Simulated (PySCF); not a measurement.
**GeH3Cl (chlorogermane) at revPBE/def2-TZVP**

Aim: the energy change on altering one bond length of GeH3Cl (chlorogermane) at revPBE/def2-TZVP, from 2 runs. 

The calculation is run with PySCF 2.14.0.

2 further runs of the same task are left out: 2 set aside as unsound or not needed.

**What is known from experiment.**

The values here refer to the free GeH₃Cl molecule, a symmetric top of C₃ᵥ symmetry, and all are compiled values from reference works. The Ge–Cl bond length is 2.150 Å, from infrared and microwave spectroscopy of the gas [3]. The total electric dipole moment in the gas phase is 2.13 ± 0.02 D [2].

Vibrational spectroscopy of the gas gives all six fundamentals, three of species a₁ and three doubly degenerate ones of species e. The Ge–H stretches lie at 2121 cm⁻¹ (ν₁, a₁) and 2129.1 cm⁻¹ (ν₄, e) [1]. The GeH₃ deformations follow at 848 cm⁻¹ (ν₂, a₁) and 874.7 cm⁻¹ (ν₅, e), and the GeH₃ rock at 603.9 cm⁻¹ (ν₆, e) [1]. The lowest fundamental, mainly the Ge–Cl stretch, is at 423 cm⁻¹ (ν₃, a₁) [1]. The two Ge–H stretches are thus only about 8 cm⁻¹ apart, with the degenerate one higher, while the two deformations differ by about 27 cm⁻¹ in the same order.

These are observed fundamentals, and anharmonicity places the two Ge–H stretches some tens of cm⁻¹ below the corresponding harmonic frequencies, with much smaller effects expected for the Ge–Cl stretch. The compiled values suit a general check of a calculation better than a fine test.

Sources

[1] a printed reference work, on vibrational frequencies of small polyatomic molecules
[2] a printed reference work, on gas-phase electric dipole moments of inorganic molecules
[3] a printed reference work, on gas-phase molecular structures, bond lengths and angles

The runs below aren't set against these values.

### 1 Starting point

GeH3Cl: 5 atoms, total charge 0, spin state singlet. As SMILES, `[Cl][GeH3]`. Geometry: relaxed at PBE0-D4/def2-TZVP.

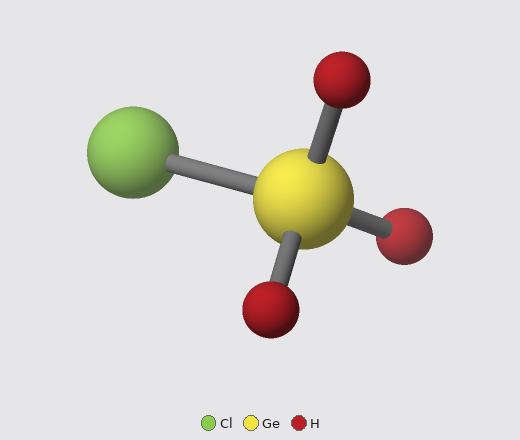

The structure, seen from a chosen angle (chlorine green, germanium yellow, hydrogen red).

### 2 A single-point energy at revPBE/def2-TZVP

Input file input.py:

```python
from pyscf import gto, dft

mol = gto.M(
    atom='''
Cl    -1.875800    -0.025100     0.641300
Ge     0.161800    -0.013900    -0.060600
H      0.160400     0.656200    -1.438100
H      0.619000    -1.473700    -0.140600
H      0.984500     0.782900     0.956700
''',
    max_memory=1860,
    spin=0,
    basis='def2-tzvp',
    charge=0,
    verbose=3,
)

ks = dft.RKS(mol)
ks.xc = 'revpbe'
ks.conv_tol = 1e-10
ks.grids.level = 5
ks.kernel()
if not ks.converged:
    ks = ks.newton().run(ks.mo_coeff, ks.mo_occ)

e_final = ks.e_tot
print('Final energy', e_final)
```

Started as:

```
$ OMP_NUM_THREADS=1 python input.py
```

Output:

```text
converged SCF energy = -2538.80336409945
Final energy -2538.8033640994454
```

Run time: 16 s. Hardware: 1 thread of Intel Xeon at 2.70GHz, shared host; peak memory 0.53 GiB.

### 3 The distorted shape

Input file input.py:

```python
from pyscf import gto, dft

molecule = gto.M(
    atom='''
Cl    -2.863033    -0.981253    -0.579451
Ge    -0.825433    -0.970053    -1.281351
H     -0.826833    -0.299953    -2.658851
H     -0.368233    -2.429853    -1.361351
H      0.984500     0.782900     0.956700
''',
    charge=0,
    basis='def2-tzvp',
    spin=0,
    verbose=4,
    max_memory=1860,
)

mf = dft.RKS(molecule, xc='revpbe')
mf.conv_tol = 1e-10
mf.grids.level = 5
mf.kernel()
if not mf.converged:
    mf = mf.newton().run(mf.mo_coeff, mf.mo_occ)

etot = mf.e_tot
print('E(%s) = %.9f' % ('REVPBE', etot))
```

Started as:

```
$ OMP_NUM_THREADS=1 python input.py
```

Output:

```text
PySCF version 2.14.0

[... 94 lines left out ...]
SCF not converged.
SCF energy = -2538.5629572188
[... 59 lines left out ...]
converged SCF energy = -2538.66196614054
E(REVPBE) = -2538.661966141
```

Run time: 2.4 min. Hardware: 1 thread of Intel Xeon at 2.70GHz, shared host; peak memory 0.61 GiB.

### 4 Summary of results

Level: revPBE/def2-TZVP.

| quantity | value |
| --- | --- |
| first shape: total energy | -2538.80336 Eh |
| first shape: dipole moment | 1.83 D |
| first shape: HOMO energy | -7.36 eV |
| first shape: LUMO energy | -1.09 eV |
| first shape: HOMO–LUMO gap | 6.26 eV |
| distorted shape: total energy | -2538.66197 Eh |
| distorted shape: dipole moment | 2.36 D |
| distorted shape: HOMO energy | -5.92 eV |
| distorted shape: LUMO energy | -4.82 eV |
| distorted shape: HOMO–LUMO gap | 1.10 eV |
| energy change with the Ge2–H5 bond stretched from 1.532 to 3.370 Å | 3.848 eV |

**Reading.** One bond (distorted shape) is far stretched, which a spin-restricted single reference describes badly; a broken-symmetry solution may lie lower. With the Ge2–H5 bond stretched from 1.532 to 3.370 Å the energy rises by 3.85 eV (89 kcal/mol). The first shape isn't relaxed at this level, so the change isn't measured from a minimum. A restricted reference can't describe the breaking bond well at this length. Mulliken charges (first shape) run from -0.31 on Cl1 to +0.29 on Ge2; they depend strongly on the basis. Mulliken charges (distorted shape) run from -0.24 on Cl1 to +0.29 on Ge2; they depend strongly on the basis.
